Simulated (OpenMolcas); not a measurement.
**LiBr (SMILES [Li][Br]), step by step**

Aim: the energy (singlet LiBr, HF/ANO-RCC-MB), then the energy (singlet LiBr, CASSCF(6,6)/ANO-RCC-VDZP), then the energy (singlet LiBr, CASPT2(6,6)/ANO-RCC-VDZP), then a single-point energy (triplet LiBr, CASPT2(6,6)/ANO-RCC-VDZP) of BrLi. 

Program for the calculation: OpenMolcas 26.06.

**Experimental background.**

**Q: How long is the bond?**
A: The equilibrium Li–Br distance in the gas-phase molecule is $2.17$ Å, a compiled value [4]. The rotational constant of the $X\,^1\Sigma^+$ ground state, compiled from molecular spectroscopy, is $B_e = 0.5554\ \mathrm{cm^{-1}}$ [6]. The two agree if the lithium is $^7\mathrm{Li}$; with $^6\mathrm{Li}$ the constant would be about 15% larger at the same distance.

**Q: What is the vibrational frequency?**
A: The compiled harmonic constant of the ground state is $\omega_e = 563.2\ \mathrm{cm^{-1}}$ [6]. Another reference work gives $563\ \mathrm{cm^{-1}}$ as the fundamental [1]. That label is doubtful, because anharmonicity puts the fundamental several $\mathrm{cm^{-1}}$ below $\omega_e$. A calculated harmonic frequency is best set beside the first value.

**Q: How strong is the bond?**
A: Reference works give a dissociation energy $D_e$ of $423\ \mathrm{kJ/mol}$, to neutral atoms rather than ions [1], a diatomic bond strength of $418\ \mathrm{kJ/mol}$ [2], and an experimental bond energy of $101\ \mathrm{kcal/mol}$ [3]. In common units these span about $5\ \mathrm{kJ/mol}$, so they suit a general comparison better than a fine test.

**Q: How large is the dipole moment?**
A: Compiled gas-phase values are $7.23$ D [4], $7.27$ D [5] and $24.26 \times 10^{-30}\ \mathrm{C\,m}$ [1]. The last equals the second after conversion, and the whole spread is below 1%.

**Q: What is known of the field gradient at bromine?**
A: The $^{79}\mathrm{Br}$ quadrupole coupling has a magnitude of $37.2\ \mathrm{MHz}$ in a compilation from 1955 [7]. This is an old value, and it does not fix the sign of the gradient.

Sources

[1] a printed reference work, on ionic bonding in gas-phase alkali halide molecules
[2] a printed reference work, on melting points, boiling points and bond dissociation energies
[3] a printed reference work, on polar covalence and bond energies of gaseous halides
[4] a printed reference work, on thermodynamic properties and molecular dipole moments tables
[5] a printed reference work, on bond lengths and dipole moments of small molecules
[6] a printed reference work, on spectroscopic constants of diatomic molecules
[7] a printed reference work, on nuclear quadrupole coupling in diatomic halides

The runs below aren't set against these values.

## (1) The molecule

LiBr: 2 atoms, total charge 0, spin state singlet. SMILES: `[Li][Br]`. The shape is that of a PBE0-D4/def2-TZVP optimisation.

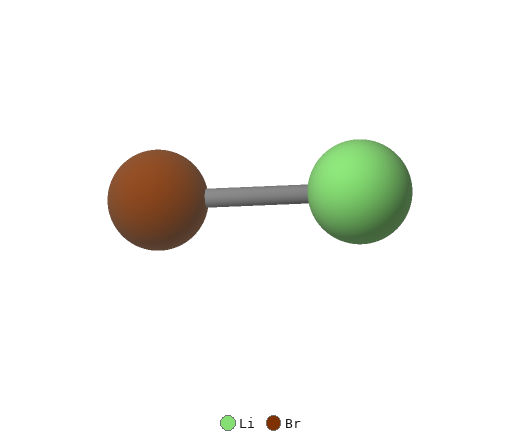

Viewed from a chosen angle; lithium green, bromine brown.

## (2) The energy at HF/ANO-RCC-MB (DKH2) (run 1)

File geom.xyz:

```xyz
2

Li    -0.910300     0.277700    -0.476100
Br     0.939700    -0.337900     0.480100
```

File step1.input:

```
&GATEWAY
Coord=geom.xyz
Basis=ANO-RCC-MB
Group=NoSym
&SEWARD
&SCF
PrOrbitals=1 1
```

Started as:

```sh
$ export MOLCAS_MEM=1860
$ pymolcas step1.input > step1.log
```

Log, shortened:

```text
--- Start Module: gateway ---
[...]
--- Stop Module: gateway /rc=_RC_ALL_IS_WELL_ ---
--- Start Module: seward ---
[...]
      Basis functions           23
--- Stop Module: seward /rc=_RC_ALL_IS_WELL_ ---
[...]
--- Start Module: scf ---
[...]
       Convergence after   8 Iterations
[...]
::    Total SCF energy                              -2611.8289595431
[...]
      Total spin, S                                     0.0000000000
[...]
      Total electronic charge=   38.000000
      Total            charge=   -0.000000
[...]
      Dipole Moment (debye):
      Origin of the operator (angstrom)=    0.7887   -0.2876    0.4020
                   X= -6.7006E+00               Y=  2.2297E+00               Z= -3.4633E+00           Total=  7.8653E+00
      Quadrupole Moment (debye*angstrom):
[...]
--- Stop Module: scf /rc=_RC_ALL_IS_WELL_ ---
[...]
```

It took 2.1 s on 1 thread of Arm Neoverse V2, shared host; peak memory 0.38 GiB.

## (3) The energy at CASSCF(6,6)/ANO-RCC-VDZP (DKH2) (run 2)

geom.xyz is that of step 2.

File step2.input:

```
&GATEWAY
Coord = geom.xyz
Basis = ANO-RCC-MB
Group = NoSym
&SEWARD
&RASSCF
FileOrb = $CurrDir/step1.ScfOrb
Spin = 1
Nactel = 6 0 0
Inactive = 16
Ras2 = 6
OrbListing = Nothing
>>> COPY $Project.RunFile RUNFIL1
>>> COPY $Project.RasOrb INPORB
&GATEWAY
Coord = geom.xyz
Basis = ANO-RCC-VDZP
Group = NoSym
&SEWARD
>>> COPY $Project.RunFile RUNFIL2
&EXPBAS
&RASSCF
FileOrb = $Project.ExpOrb
Spin = 1
Nactel = 6 0 0
Inactive = 16
Ras2 = 6
OrbListing = Nothing
OrbAppear = Compact
```

Started as:

```sh
$ export MOLCAS_MEM=1860
$ pymolcas step2.input > step2.log
```

Log, shortened:

```text
--- Start Module: gateway ---
[...]
--- Stop Module: gateway /rc=_RC_ALL_IS_WELL_ ---
[...]
      Basis functions           23
[...]
      Number of active orbitals                  6
[...]
      Spin quantum number                      0.0
[...]
      Active orbitals                            6
[...]
      Number of CSFs                           175
[...]
      Number of root(s) required                 1
[...]
      Convergence after 11 iterations
[...]
      printout of CI-coefficients larger than  0.05 for root  1
      energy=   -2611.838129
      conf/sym  111111     Coeff  Weight
             1  222000  -0.99309 0.98622
      Natural orbitals and occupation numbers for root  1
      sym 1:   1.990839   1.990393   1.990393   0.010063   0.009157   0.009157
      ************************************************************************************************************************
      *                                                    Final results                                                     *
[...]
::    RASSCF root number  1 Total energy:  -2611.83812903
[...]
      Basis functions           41
[...]
--- Start Module: expbas ---
[...]
--- Stop Module: expbas /rc=_RC_ALL_IS_WELL_ ---
--- Start Module: rasscf ---
[...]
      Convergence after 24 iterations
[...]
      Natural orbitals and occupation numbers for root  1
      sym 1:   1.975802   1.987822   1.987822   0.016266   0.016144   0.016144
      ************************************************************************************************************************
      *                                                    Final results                                                     *
[...]
::    RASSCF root number  1 Total energy:  -2611.89372404
[...]
      Total electronic charge=   38.000000
      Total            charge=   -0.000000
[...]
      Dipole Moment (debye):
      Origin of the operator (angstrom)=    0.7887   -0.2876    0.4020
                   X= -6.5616E+00               Y=  2.1834E+00               Z= -3.3915E+00           Total=  7.7022E+00
      Quadrupole Moment (debye*angstrom):
[...]
--- Stop Module: rasscf /rc=_RC_ALL_IS_WELL_ ---
[...]
```

Run time: 6.3 s. Hardware: 1 thread of Arm Neoverse V2, shared host; peak memory 0.38 GiB.

Run 3 isn't shown in full; the table further down has it.

## (4) The triplet: the energy at CASPT2(6,6)/ANO-RCC-VDZP (DKH2, ipea shift 0.25 Eh, pt2 variant SS) (run 4)

File step4.inp:

```
>>> EXPORT MOLCAS_PRINT=2
&GATEWAY
Coord
2
angstrom
Li      -0.910300       0.277700      -0.476100
Br       0.939700      -0.337900       0.480100
Basis=ANO-RCC-VDZP
Group=NoSym
&SEWARD
&RASSCF
FileOrb=$CurrDir/step2.RasOrb
Spin=3
Nactel=6 0 0
Inactive=16
Ras2=6
OrbListing=Nothing
OrbAppear=Compact
&CASPT2
Imaginary=0.2
```

Started as:

```sh
$ export MOLCAS_MEM=1860
$ pymolcas step4.inp > step4.log
```

Log, shortened:

```text
--- Start Module: gateway ---
[...]
--- Stop Module: gateway /rc=_RC_ALL_IS_WELL_ ---
[...]
      Basis functions           41
[...]
--- Start Module: rasscf ---
[...]
      Number of active orbitals                  6
[...]
      Spin quantum number                      1.0
[...]
      Active orbitals                            6
[...]
      Number of CSFs                           189
[...]
      Number of root(s) required                 1
[...]
      Convergence after 63 iterations
[...]
      printout of CI-coefficients larger than  0.05 for root  1
      energy=   -2611.732364
      conf/sym  111111     Coeff  Weight
             3  22u00u  -0.99253 0.98512
           147  uuuddu   0.06636 0.00440
      Natural orbitals and occupation numbers for root  1
      sym 1:   1.985611   1.984531   1.000000   0.014872   0.015012   0.999975
      ************************************************************************************************************************
      *                                                    Final results                                                     *
[...]
::    RASSCF root number  1 Total energy:  -2611.73236402
[...]
      Total electronic charge=   38.000000
      Total            charge=   -0.000000
[...]
      Dipole Moment (debye):
      Origin of the operator (angstrom)=    0.7887   -0.2876    0.4020
                   X=  4.0726E+00               Y= -1.3554E+00               Z=  2.1052E+00           Total=  4.7807E+00
      Quadrupole Moment (debye*angstrom):
[...]
--- Stop Module: rasscf /rc=_RC_ALL_IS_WELL_ ---
[...]
--- Start Module: caspt2 ---
[...]
      E2 (Variational):          -0.0774481599
      Total energy:           -2611.8098121827
[...]
      Reference weight:           0.96554
[...]
::    CASPT2 Root  1     Total energy:  -2611.80981218
[...]
--- Stop Module: caspt2 /rc=_RC_ALL_IS_WELL_ ---
[...]
```

It took 5.7 s on 1 thread of Arm Neoverse V2, shared host; peak memory 0.38 GiB.

## (5) The series

```csv
run,level,active rule,inactive,partner,energy (Eh),dipole moment (D) of the reference,wall time
1,HF/ANO-RCC-MB (DKH2),–,–,base,-2611.828960,7.87,2.1 s
2,"CASSCF(6,6)/ANO-RCC-VDZP (DKH2)",frontier window,16,base,-2611.893724,7.70,6.3 s
3,"CASPT2(6,6)/ANO-RCC-VDZP (DKH2, ipea shift 0.25 Eh, pt2 variant SS)",frontier window,16,base,-2611.978922,7.70,3.3 s
4,"CASPT2(6,6)/ANO-RCC-VDZP (DKH2, ipea shift 0.25 Eh, pt2 variant SS)",frontier window,16,triplet,–,–,5.7 s
```

## (6) What came out

```
                                                       quantity           value
                  run 3, CASPT2(6,6)/ANO-RCC-VDZP: total energy  -2611.97892 Eh
run 3, CASPT2(6,6)/ANO-RCC-VDZP: dipole moment (CASSCF density)          7.70 D
```

In run 1 the basis is minimal, so the values are rough. All runs together took 17 s, the longest 6.3 s. 1 of the 4 runs ended normally but are set aside, since settings or state are in doubt.
